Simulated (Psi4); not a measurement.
# r2SCAN/cc-pVTZ run of GeH3Cl (GeClH3)

What is the vertical singlet–triplet gap of GeH3Cl (GeClH3) at r2SCAN/cc-pVTZ? 

The calculation is run with Psi4 1.11.

1 further run of the same task is left out (set aside as unsound or not needed).

**What is known from experiment.**

The values here refer to the free GeH₃Cl molecule, a symmetric top of C₃ᵥ symmetry, and all are compiled values from reference works. The Ge–Cl bond length is 2.150 Å, from infrared and microwave spectroscopy of the gas [3]. The total electric dipole moment in the gas phase is 2.13 ± 0.02 D [2].

Vibrational spectroscopy of the gas gives all six fundamentals, three of species a₁ and three doubly degenerate ones of species e. The Ge–H stretches lie at 2121 cm⁻¹ (ν₁, a₁) and 2129.1 cm⁻¹ (ν₄, e) [1]. The GeH₃ deformations follow at 848 cm⁻¹ (ν₂, a₁) and 874.7 cm⁻¹ (ν₅, e), and the GeH₃ rock at 603.9 cm⁻¹ (ν₆, e) [1]. The lowest fundamental, mainly the Ge–Cl stretch, is at 423 cm⁻¹ (ν₃, a₁) [1]. The two Ge–H stretches are thus only about 8 cm⁻¹ apart, with the degenerate one higher, while the two deformations differ by about 27 cm⁻¹ in the same order.

These are observed fundamentals, and anharmonicity places the two Ge–H stretches some tens of cm⁻¹ below the corresponding harmonic frequencies, with much smaller effects expected for the Ge–Cl stretch. The compiled values suit a general check of a calculation better than a fine test.

Sources

[1] a printed reference work, on vibrational frequencies of small polyatomic molecules
[2] a printed reference work, on gas-phase electric dipole moments of inorganic molecules
[3] a printed reference work, on gas-phase molecular structures, bond lengths and angles

This is context; the session makes no direct comparison.

## (1) Starting point

The species is GeH3Cl (5 atoms), meant as a singlet with charge 0. As SMILES, `[H][Ge]([H])([H])[Cl]`. Geometry: a GFN2-xTB relaxation, a rough one for these elements and not checked as a minimum.

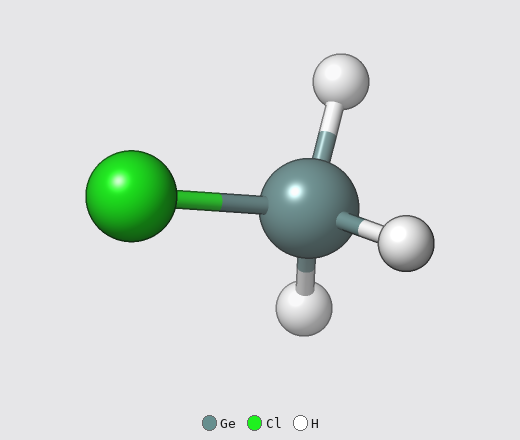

The structure, seen from a chosen angle (germanium teal, chlorine green, hydrogen white).

## (2) The energy at r2SCAN/cc-pVTZ

Contents of clgeh3_ase.py:

```python
import numpy as np
from ase.calculators.psi4 import Psi4
from ase import Atoms

a = Atoms(['Ge', 'Cl', 'H', 'H', 'H'], positions=[
    [-0.000930, 0.001050, -0.125220],
    [0.012430, -0.018860, 1.959980],
    [1.414720, 0.010340, -0.620760],
    [-0.717310, 1.232700, -0.593990],
    [-0.708910, -1.225240, -0.620000],
])
calc = Psi4(atoms=a, method='r2scan', basis='cc-pVTZ', memory='1600MB', num_threads=1, charge=0, multiplicity=1, label='psi4-calc')
calc.psi4.set_options({'puream': True, 'e_convergence': 1e-09, 'd_convergence': 1e-08, 'scf_type': 'pk', 'dft_radial_points': 99, 'dft_spherical_points': 590})
a.calc = calc

print(f'energy: {a.get_potential_energy():.6f} eV')
```

Launch:

```bash
python clgeh3_ase.py
```

psi4-calc.dat:

```text
[...]
  Running in c1 symmetry.
[...]
  Nuclear repulsion =  181.749033709909241
[...]
  Multiplicity = 1
[...]
  Nalpha       = 26
  Nbeta        = 26
[...]
    Number of basis functions: 119
[...]
   @RKS iter   1: -2537.62891888146669   -1.56920e+00   1.94521e-02 DIIS/ADIIS
[...]
   @RKS iter  11: -2539.05012150569837    4.54747e-13   1.57741e-09 DIIS
[...]
    Orbital Energies [Eh]
    ---------------------
    Doubly Occupied:
       1A   -398.185116     2A   -101.211253     3A    -49.625856
       4A    -44.115436     5A    -44.114247     6A    -44.114245
       7A     -9.365978     8A     -7.109132     9A     -7.102864
      10A     -7.102863    11A     -6.187199    12A     -4.340434
      13A     -4.335800    14A     -4.335795    15A     -1.155789
      16A     -1.152353    17A     -1.152350    18A     -1.148476
      19A     -1.148471    20A     -0.787174    21A     -0.538951
      22A     -0.364947    23A     -0.356703    24A     -0.356637
      25A     -0.288057    26A     -0.288036
[...]
  @RKS Final Energy: -2539.05012150569837
   => Energetics <=
    Nuclear Repulsion Energy =            181.7490337099092415
    One-Electron Energy =               -3894.1725343552866434
    Two-Electron Energy =                1281.7908551217792592
    DFT Exchange-Correlation Energy =    -108.4174759821000862
    Empirical Dispersion Energy =           0.0000000000000000
    VV10 Nonlocal Energy =                  0.0000000000000000
    Total Energy =                      -2539.0501215056983710
[...]
 Multipole Moments:
 ------------------------------------------------------------------------------------
     Multipole            Electronic (a.u.)      Nuclear  (a.u.)        Total (a.u.)
 ------------------------------------------------------------------------------------
 L = 1.  Multiply by 2.5417464519 to convert [e a0] to [Debye]
 Dipole X            :         -0.0143472            0.0102315           -0.0041157
 Dipole Y            :          0.0191750           -0.0135699            0.0056050
 Dipole Z            :         -2.1064818            1.4967819           -0.6096998
 Magnitude           :                                                    0.6097395
[...]
```

Standard output:

```text
energy: -69091.072992 eV
```

Wall time 54 s (1 thread of Intel Xeon Platinum 8488C (Sapphire Rapids), shared host); peak memory 1.6 GiB.

## (3) The triplet: energy and gradient at U-r2SCAN/cc-pVTZ

Contents of input.dat:

```
memory 1.6 GB

molecule molecule1 {
  0 3
  Ge
  Cl 1 r2
  H 1 r3 2 a3
  H 1 r4 3 a4 2 d4
  H 1 r5 3 a5 4 d5

  r2 = 2.085338
  r3 = 1.499904
  a3 = 108.92752
  r4 = 1.499969
  a4 = 110.02512
  d4 = 119.26597
  r5 = 1.499943
  a5 = 109.97274
  d5 = 121.37639
  symmetry c1
  no_reorient
  no_com
}

set globals {
  basis                cc-pVTZ
  reference            uks
  puream               true
  e_convergence        1e-09
  d_convergence        1e-08
  scf_type             pk
  dft_radial_points    99
  dft_spherical_points 590
  maxiter              200
}

result, w = gradient('r2scan', return_wfn=True)
oeprop(w, 'WIBERG_LOWDIN_INDICES', 'MULLIKEN_CHARGES', 'LOWDIN_CHARGES')
```

Launch:

```bash
psi4 -n 1 input.dat output.dat
```

output.dat:

```text
[...]
  Running in c1 symmetry.
[...]
  Nuclear repulsion =  181.749024675796591
[...]
  Multiplicity = 3
[...]
  Nalpha       = 27
  Nbeta        = 25
[...]
    Number of basis functions: 119
[...]
   @UKS iter   1: -2537.16791313710155   -1.10819e+00   2.02200e-02 ADIIS/DIIS
[...]
   @UKS iter  28: -2538.80145006902467   -1.04592e-11   3.97442e-09 DIIS
[...]
   @S^2 Observed:                2.006396716E+00
[...]
  @UKS Final Energy: -2538.80145006902467
   => Energetics <=
    Nuclear Repulsion Energy =            181.7490246757965906
    One-Electron Energy =               -3893.4402221529248891
    Two-Electron Energy =                1281.2301942876479188
    DFT Exchange-Correlation Energy =    -108.3404468795441460
    Empirical Dispersion Energy =           0.0000000000000000
    VV10 Nonlocal Energy =                  0.0000000000000000
    Total Energy =                      -2538.8014500690246678
[...]
 Multipole Moments:
 ------------------------------------------------------------------------------------
     Multipole            Electronic (a.u.)      Nuclear  (a.u.)        Total (a.u.)
 ------------------------------------------------------------------------------------
 L = 1.  Multiply by 2.5417464519 to convert [e a0] to [Debye]
 Dipole X            :         -0.1380035           -0.0007198           -0.1387233
 Dipole Y            :         -0.0784899            0.0006443           -0.0778455
 Dipole Z            :         -1.1323006            1.4968784            0.3645777
 Magnitude           :                                                    0.3977701
[...]
  -Total Gradient:
     Atom            X                  Y                   Z
    ------   -----------------  -----------------  -----------------
       1       -0.020823692948    -0.011666587235     0.092940412824
       2        0.000162639093     0.000052746502    -0.126406505958
       3        0.008068008389    -0.011500695222     0.008702282050
       4        0.018525884997     0.010585302049     0.016615532844
       5       -0.005840615995     0.012582213547     0.008681698996
[...]
  Mulliken Charges: (a.u.)
   Center  Symbol    Alpha    Beta     Spin     Total
       1    GE    16.57645 15.57105  1.00539 -0.14750
       2    CL     8.79175  8.10802  0.68372  0.10023
       3     H     0.51473  0.48949  0.02523 -0.00422
       4     H     0.60329  0.34029  0.26300  0.05642
       5     H     0.51379  0.49114  0.02265 -0.00493
   Total alpha = 27.00000, Total beta = 25.00000, Total charge = -0.00000
  Lowdin Charges: (a.u.)
   Center  Symbol    Alpha    Beta     Spin     Total
       1    GE    16.52246 15.66091  0.86155 -0.18336
[...]
```

It took 3.6 min on 1 thread of Intel Xeon Platinum 8488C (Sapphire Rapids), shared host; peak memory 1.5 GiB.

## (4) Outcome

At r2SCAN/cc-pVTZ:

```
                                        quantity           value
                           singlet: total energy  -2539.05012 Eh
                          singlet: dipole moment          1.55 D
                            singlet: HOMO energy        -7.84 eV
                            singlet: LUMO energy        -0.55 eV
                          singlet: HOMO–LUMO gap         7.29 eV
                           triplet: total energy  -2538.80145 Eh
                          triplet: dipole moment          1.01 D
     triplet: HOMO energy (highest over α and β)        -1.73 eV
                                   triplet: ⟨S²⟩           2.006
               triplet: largest force on an atom      6.500 eV/Å
vertical energy of the triplet above the singlet        6.767 eV
```

At this shape the triplet lies 6.77 eV (653 kJ/mol) above the singlet.
